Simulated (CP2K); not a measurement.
# OF2 (oxygen difluoride): a chain of runs

Aim: energy and gradient (revPBE/STO-3G), then energy and forces (revPBE/3-21G), then energy and forces (revPBE/6-31G), then energy and gradient (revPBE/6-31G*), then energy and gradient (revPBE/6-311G**), then energy and forces (revPBE/6-311++G(2d,2p)) of OF2 (oxygen difluoride). 

The results are computed with CP2K 2026.2.

**What is known from experiment.**

Oxygen difluoride, F₂O: measured properties of the free molecule

Oxygen difluoride is a bent molecule of C₂ᵥ symmetry, in which two equal single bonds join the fluorine atoms to a central oxygen that keeps two lone pairs. All values here are for the gas and come from reference works.

Microwave spectroscopy gives an equilibrium O–F distance of 1.4053 Å and an equilibrium F–O–F angle of 103.07° [6]. Another compilation lists 1.42 Å [5], an older value that is too long by about 0.015 Å. The angle hardly changes between compilations: 103.1° for the effective r₀ structure [4] and 103.2° [5].

Because the two fluorine atoms lie close to the axis of least inertia, the molecule is a near-prolate asymmetric top. Its rotational constants in the ground vibrational level are A₀ = 1.961 cm⁻¹, B₀ = 0.363 cm⁻¹ and C₀ = 0.306 cm⁻¹ [4].

Although the bonds are polar, the total dipole moment is small, listed as 0.297 D [7] and 0.30 D [8]. A further entry of 0.2 D [5] is old and coarse, and is too low.

The bonds are weak, and the molecule lies slightly above its elements in enthalpy. The formation enthalpy of the ideal gas at 0 K is 6.40 ± 0.38 kcal/mol [3]. The standard enthalpy of formation is given as 24.7 kJ/mol [1], or about 5.9 kcal/mol; an older compiled value at 298.15 K is 5.5 kcal/mol [2], which is somewhat low. The step from 6.40 to 5.9 kcal/mol is about what the heat contents of the molecule and its elements require between 0 K and room temperature. Zero-point energy matters here: it raises the 0 K formation enthalpy by roughly 0.7 kcal/mol over the static reaction energy, which is more than the quoted uncertainty.

Sources

[1] a printed reference work, on thermochemical data of elements and inorganic compounds
[2] a printed reference work, on heats and free energies of formation, inorganic compounds
[3] a printed reference work, on enthalpies of formation of small gas molecules
[4] a printed reference work, on rotational constants and geometry of small molecules
[5] a printed reference work, on dipole moments and bond data of small molecules
[6] a printed reference work, on gas-phase molecular structures of inorganic molecules
[7] a printed reference work, on dielectric and surface properties of inorganic substances
[8] a printed reference work, on bond lengths and dipole moments of small molecules

The runs below aren't set against these values.

### 1 The structure to begin with

OF2 has 3 atoms, charge 0, and is taken as a singlet. SMILES: `FOF`. The shape is that of a GFN2-xTB optimisation.

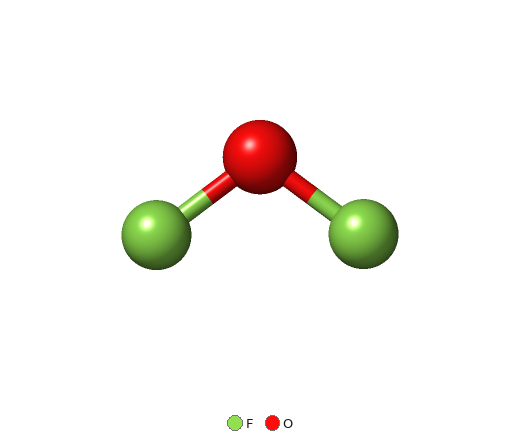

The structure, seen from a chosen angle (fluorine green, oxygen red).

### 2 Energy and forces at revPBE/STO-3G (run 1)

Contents of job.inp:

```
&GLOBAL
 PROJECT_NAME job
 RUN_TYPE ENERGY_FORCE
 PRINT_LEVEL MEDIUM
&END GLOBAL

&FORCE_EVAL
 METHOD QS
 &DFT
  BASIS_SET_FILE_NAME ./sto_3g.basis
  POTENTIAL_FILE_NAME POTENTIAL
  &QS
   METHOD GAPW
   EPS_DEFAULT 1.0E-10
  &END QS
  &MGRID
   CUTOFF 280
   REL_CUTOFF 50
   NGRIDS 4
  &END MGRID
  &POISSON
   PERIODIC NONE
   POISSON_SOLVER MULTIPOLE
  &END POISSON
  &SCF
   SCF_GUESS ATOMIC
   EPS_SCF 1.0E-06
   MAX_SCF 80
   ADDED_MOS 3
   &DIAGONALIZATION
    ALGORITHM STANDARD
   &END DIAGONALIZATION
   &MIXING
    METHOD DIRECT_P_MIXING
    ALPHA 0.4
   &END MIXING
  &END SCF
  &XC
   &XC_FUNCTIONAL
    &PBE
     PARAMETRIZATION REVPBE
    &END PBE
   &END XC_FUNCTIONAL
  &END XC
  &PRINT
   &MOMENTS
    PERIODIC F
    REFERENCE COM
    MAX_MOMENT 1
   &END MOMENTS
   &MO ON
    ENERGIES T
    OCCUPATION_NUMBERS T
    NDIGITS 6
    &EACH
     QS_SCF 0
    &END EACH
    ADD_LAST NUMERIC
   &END MO
   &HIRSHFELD OFF
   &END HIRSHFELD
  &END PRINT
 &END DFT
 &SUBSYS
  &CELL
   ABC 10.1 9.1 9.2
   PERIODIC NONE
  &END CELL
  &COORD
   F      6.006555     4.112285     5.120935
   O      5.051095     4.987715     4.690105
   F      4.093445     4.228445     4.079065
  &END COORD
  &KIND F
   BASIS_SET STO-3G
   POTENTIAL ALL
  &END KIND
  &KIND O
   BASIS_SET STO-3G
   POTENTIAL ALL
  &END KIND
 &END SUBSYS
 &PRINT
  &FORCES ON
  &END FORCES
 &END PRINT
&END FORCE_EVAL
```

Run with:

```bash
$ OMP_NUM_THREADS=2 cp2k.psmp job.inp > job.out
```

What it wrote:

```text
CP2K| version string:                                       CP2K version 2026.2
[...]
 GLOBAL| Method name                                                        CP2K
[...]
 GLOBAL| Run type                                                   ENERGY_FORCE
[...]
 *** WARNING in qs_environment.F:2210 :: More added MOs requested than     ***
 *** available. The full set of unoccupied MOs will be used. Use           ***
 *** 'ADDED_MOS -1' to always use all available MOs and to get rid of this ***
[...]
 DFT| Spin restricted Kohn-Sham (RKS) calculation                            RKS
 DFT| Multiplicity                                                             1
[...]
 DFT| Charge                                                                   0
[...]
 FUNCTIONAL| PBE:
 QS| Method:                                                                GAPW
[...]
 QS| Density cutoff [a.u.]:                                                140.0
[...]
 QS| Relative density cutoff [a.u.]:                                        25.0
[...]
                             - Atoms:                                          3
[...]
                             - Spherical basis functions:                     15
[...]
 Number of electrons:                                                         26
[...]
     1 P_Mix/Diag. 0.40E+00    0.6     0.56687403      -270.7527782475 -2.71E+02
[...]
    12 DIIS/Diag.  0.70E-06    0.6     0.00000055      -270.7669475341 -9.66E-13
  *** SCF run converged in    12 steps ***
[...]
  Overlap energy of the core charge distribution:               0.00000000000030
  Self energy of the core charge distribution:               -282.03689959746492
  Core Hamiltonian energy:                                    -13.81395743228204
  Hartree energy:                                              40.56086790511878
  Exchange-correlation energy:                                -11.99796147300662
[...]
                     Mulliken Population Analysis
 #  Atom  Element  Kind  Atomic population                           Net charge
       1     F        1          9.006426                             -0.006426
       2     O        2          7.986921                              0.013079
       3     F        1          9.006653                             -0.006653
 # Total charge                             26.000000                 -0.000000
[...]
  Dipole moment [Debye]
    X=  0.1101565E-02 Y= -0.2546737E+00 Z= -0.2728237E-01  Total=      0.2561333
  Decoupling Energy:                                               0.0000105985
 ENERGY| Total FORCE_EVAL ( QS ) energy [hartree]           -270.766947534144890
 FORCES| Atomic forces [hartree/bohr]
 FORCES|   Atom     x               y               z               |f|
 FORCES|      1  5.89197868E-02 -5.60546859E-02  2.63360237E-02   8.54824850E-02
 FORCES|      2 -4.73677720E-04  1.04461274E-01  1.11796209E-02   1.05058870E-01
 FORCES|      3 -5.84462784E-02 -4.84058242E-02 -3.75173828E-02   8.46560411E-02
 FORCES| Sum    -1.69258066E-07  7.64148082E-07 -1.73823968E-06
 FORCES| Total atomic force                                       1.90631786E-06
[...]
```

It took 11 s on 2 threads of AMD EPYC 7R43 (Zen 3), shared host; peak memory 0.57 GiB.

### 3 Energy and forces at revPBE/3-21G (run 2)

Contents of mol.inp:

```
&GLOBAL
 PROJECT mol
 RUN_TYPE ENERGY_FORCE
 PRINT_LEVEL MEDIUM
&END

&FORCE_EVAL
 METHOD QS
 &DFT
  BASIS_SET_FILE_NAME ./3_21g.basis
  POTENTIAL_FILE_NAME POTENTIAL
  CHARGE 0
  MULTIPLICITY 1
  &QS
   METHOD GAPW
   EPS_DEFAULT 1.0E-10
  &END
  &MGRID
   CUTOFF 280
   REL_CUTOFF 50
   NGRIDS 4
  &END
  &POISSON
   PERIODIC NONE
   POISSON_SOLVER MULTIPOLE
  &END
  &SCF
   SCF_GUESS ATOMIC
   EPS_SCF 1.0E-06
   MAX_SCF 80
   ADDED_MOS 3
   &DIAGONALIZATION
    ALGORITHM STANDARD
   &END
   &MIXING
    METHOD DIRECT_P_MIXING
    ALPHA 0.4
   &END
  &END
  &XC
   &XC_FUNCTIONAL
    &PBE
     PARAMETRIZATION REVPBE
    &END
   &END
  &END
  &PRINT
   &MOMENTS
    PERIODIC F
    REFERENCE COM
    MAX_MOMENT 1
   &END
   &MO ON
    ENERGIES T
    OCCUPATION_NUMBERS T
    NDIGITS 6
    &EACH
     QS_SCF 0
    &END
    ADD_LAST NUMERIC
   &END
   &HIRSHFELD OFF
   &END
  &END
 &END
 &SUBSYS
  &CELL
   ABC [angstrom] 10.1 9.1 9.2
   PERIODIC NONE
  &END
  &COORD
   F      6.006555     4.112285     5.120935
   O      5.051095     4.987715     4.690105
   F      4.093445     4.228445     4.079065
  &END
  &KIND F
   BASIS_SET 3-21G
   POTENTIAL ALL
  &END
  &KIND O
   BASIS_SET 3-21G
   POTENTIAL ALL
  &END
 &END
 &PRINT
  &FORCES ON
  &END
 &END
&END
```

Run with:

```bash
$ OMP_NUM_THREADS=2 cp2k.psmp -i mol.inp -o mol.out
```

What it wrote:

```text
CP2K| version string:                                       CP2K version 2026.2
[...]
 GLOBAL| Method name                                                        CP2K
[...]
 GLOBAL| Run type                                                   ENERGY_FORCE
[...]
 DFT| Spin restricted Kohn-Sham (RKS) calculation                            RKS
 DFT| Multiplicity                                                             1
[...]
 DFT| Charge                                                                   0
[...]
 FUNCTIONAL| PBE:
 QS| Method:                                                                GAPW
[...]
 QS| Density cutoff [a.u.]:                                                140.0
[...]
 QS| Relative density cutoff [a.u.]:                                        25.0
[...]
                             - Atoms:                                          3
[...]
                             - Spherical basis functions:                     27
[...]
 Number of electrons:                                                         26
[...]
     1 P_Mix/Diag. 0.40E+00    0.7     0.26716731      -273.4082843805 -2.73E+02
[...]
    12 DIIS/Diag.  0.14E-05    0.5     0.00000052      -273.0822054746 -3.23E-11
  *** SCF run converged in    12 steps ***
[...]
  Overlap energy of the core charge distribution:               0.00000000000030
  Self energy of the core charge distribution:               -282.03689959746492
  Core Hamiltonian energy:                                    -14.91950447066761
  Hartree energy:                                              41.17019433348852
  Exchange-correlation energy:                                -11.90329391349557
[...]
                     Mulliken Population Analysis
 #  Atom  Element  Kind  Atomic population                           Net charge
       1     F        1          9.065295                             -0.065295
       2     O        2          7.869243                              0.130757
       3     F        1          9.065463                             -0.065463
 # Total charge                             26.000000                  0.000000
[...]
  Dipole moment [Debye]
    X=  0.1750539E-02 Y=  0.3658899E-01 Z=  0.4969587E-02  Total=      0.0369664
  Decoupling Energy:                                               0.0000008990
 ENERGY| Total FORCE_EVAL ( QS ) energy [hartree]           -273.082205474636055
 FORCES| Atomic forces [hartree/bohr]
 FORCES|   Atom     x               y               z               |f|
 FORCES|      1  8.54155027E-02 -7.73053488E-02  3.86040965E-02   1.21499800E-01
 FORCES|      2 -3.53333395E-04  1.43798036E-01  1.55524877E-02   1.44637062E-01
 FORCES|      3 -8.50633241E-02 -6.64852281E-02 -5.41590058E-02   1.20785978E-01
 FORCES| Sum    -1.15470128E-06  7.45868475E-06 -2.42161476E-06
 FORCES| Total atomic force                                       7.92650814E-06
[...]
```

It took 9.6 s on 2 threads of AMD EPYC 7R43 (Zen 3), shared host; peak memory 0.58 GiB.

Runs 3 to 5 aren't shown in full; the table further down has their settings and results.

### 4 Energy and forces at revPBE/6-311++G(2d,2p) (run 6)

Contents of mol.inp:

```
&GLOBAL
    PROJECT mol
    RUN_TYPE ENERGY_FORCE
    PRINT_LEVEL MEDIUM
&END

&FORCE_EVAL
    METHOD QUICKSTEP
    &DFT
        BASIS_SET_FILE_NAME ./6_311ppg_2d_2p.basis
        POTENTIAL_FILE_NAME POTENTIAL
        CHARGE 0
        MULTIPLICITY 1
        &QS
            METHOD GAPW
            EPS_DEFAULT 1.0E-10
        &END
        ! plane-wave cutoff in Ry
        &MGRID
            CUTOFF 280
            REL_CUTOFF 50
            NGRIDS 4
        &END
        ! cluster boundary conditions
        &POISSON
            PERIODIC NONE
            POISSON_SOLVER MULTIPOLE
        &END
        &SCF
            SCF_GUESS ATOMIC
            EPS_SCF 1.0E-06
            MAX_SCF 80
            ADDED_MOS 3
            &DIAGONALIZATION
                ALGORITHM STANDARD
            &END
            &MIXING
                METHOD DIRECT_P_MIXING
                ALPHA 0.4
            &END
        &END
        ! exchange and correlation
        &XC
            &XC_FUNCTIONAL
                &PBE
                    PARAMETRIZATION REVPBE
                &END
            &END
        &END
        &PRINT
            &MOMENTS
                PERIODIC F
                REFERENCE COM
                MAX_MOMENT 1
            &END
            &MO ON
                ENERGIES T
                OCCUPATION_NUMBERS T
                NDIGITS 6
                &EACH
                    QS_SCF 0
                &END
                ADD_LAST NUMERIC
            &END
            &HIRSHFELD OFF
            &END
        &END
    &END
    ! atoms, cell and kinds
    &SUBSYS
        ! box in angstrom
        &CELL
            ABC [angstrom] 10.1 9.1 9.2
            PERIODIC NONE
        &END
        &COORD
            F      6.006555     4.112285     5.120935
            O      5.051095     4.987715     4.690105
            F      4.093445     4.228445     4.079065
        &END
        &KIND F
            BASIS_SET 6-311ppG2d2p
            POTENTIAL ALL
        &END
        &KIND O
            BASIS_SET 6-311ppG2d2p
            POTENTIAL ALL
        &END
    &END
    &PRINT
        &FORCES ON
        &END
    &END
&END
```

Run with:

```bash
$ OMP_NUM_THREADS=2 cp2k.psmp -i mol.inp -o mol.out
```

What it wrote:

```text
CP2K| version string:                                       CP2K version 2026.2
[...]
 GLOBAL| Method name                                                        CP2K
[...]
 GLOBAL| Run type                                                   ENERGY_FORCE
[...]
 DFT| Spin restricted Kohn-Sham (RKS) calculation                            RKS
 DFT| Multiplicity                                                             1
[...]
 DFT| Charge                                                                   0
[...]
 FUNCTIONAL| PBE:
 QS| Method:                                                                GAPW
[...]
 QS| Density cutoff [a.u.]:                                                140.0
[...]
 QS| Relative density cutoff [a.u.]:                                        25.0
[...]
                             - Atoms:                                          3
[...]
                             - Spherical basis functions:                     81
[...]
 Number of electrons:                                                         26
[...]
     1 P_Mix/Diag. 0.40E+00    0.7     0.15457470      -275.0742209279 -2.75E+02
[...]
    13 DIIS/Diag.  0.34E-05    0.6     0.00000071      -274.6832041712  3.01E-12
  *** SCF run converged in    13 steps ***
[...]
  Overlap energy of the core charge distribution:               0.00000000000030
  Self energy of the core charge distribution:               -282.03689959746492
  Core Hamiltonian energy:                                    -16.11639823220967
  Hartree energy:                                              41.66751868853864
  Exchange-correlation energy:                                -12.46706077455124
[...]
                     Mulliken Population Analysis
 #  Atom  Element  Kind  Atomic population                           Net charge
       1     F        1          8.944207                              0.055793
       2     O        2          8.110977                             -0.110977
       3     F        1          8.944815                              0.055185
 # Total charge                             26.000000                 -0.000000
[...]
  Dipole moment [Debye]
    X=  0.2551457E-02 Y=  0.1918831E+00 Z=  0.2233232E-01  Total=      0.1931951
  Decoupling Energy:                                               0.0000009167
 ENERGY| Total FORCE_EVAL ( QS ) energy [hartree]           -274.683204171158820
 FORCES| Atomic forces [hartree/bohr]
 FORCES|   Atom     x               y               z               |f|
 FORCES|      1  3.19454669E-02 -3.04144487E-02  1.42666838E-02   4.63582766E-02
 FORCES|      2 -2.45664644E-04  5.68573915E-02  6.15609437E-03   5.71902161E-02
 FORCES|      3 -3.17793790E-02 -2.63738477E-02 -2.02540899E-02   4.59971405E-02
 FORCES| Sum    -7.95767807E-05  6.90950677E-05  1.68688270E-04
 FORCES| Total atomic force                                       1.98902802E-04
[...]
```

It took 10 s on 2 threads of AMD EPYC 7R43 (Zen 3), shared host; peak memory 0.57 GiB.

### 5 Overview of the runs

| run | level | energy (Eh) | dipole moment (D) | HOMO energy (eV) | LUMO energy (eV) | wall time |
| --- | --- | --- | --- | --- | --- | --- |
| 1 | revPBE/STO-3G | -270.766948 | 0.26 | -1.39 | 2.93 | 11 s |
| 2 | revPBE/3-21G | -273.082205 | 0.04 | -6.05 | -2.33 | 9.6 s |
| 3 | revPBE/6-31G | -274.515270 | 0.10 | -6.92 | -3.32 | 9.3 s |
| 4 | revPBE/6-31G* (spherical functions) | -274.571575 | 0.08 | -6.53 | -2.55 | 9.6 s |
| 5 | revPBE/6-311G** | -274.658751 | 0.16 | -6.99 | -3.09 | 12 s |
| 6 | revPBE/6-311++G(2d,2p) | -274.683204 | 0.19 | -7.31 | -3.46 | 10 s |

### 6 Outcome

```
                                               quantity          value
            run 6, revPBE/6-311++G(2d,2p): total energy  -274.68320 Eh
           run 6, revPBE/6-311++G(2d,2p): dipole moment         0.19 D
             run 6, revPBE/6-311++G(2d,2p): HOMO energy       -7.31 eV
             run 6, revPBE/6-311++G(2d,2p): LUMO energy       -3.46 eV
           run 6, revPBE/6-311++G(2d,2p): HOMO–LUMO gap        3.86 eV
run 6, revPBE/6-311++G(2d,2p): largest force on an atom     2.941 eV/Å
```

In words: The dipole moment (its size) runs from 0.04 D (revPBE/3-21G) to 0.26 D (revPBE/STO-3G). The two dipoles point in opposite directions. The HOMO–LUMO gap runs from 3.60 eV (revPBE/6-31G) to 4.32 eV (revPBE/STO-3G). In run 1 the basis is minimal, so the values are rough. All runs together took 61 s, the longest 12 s.
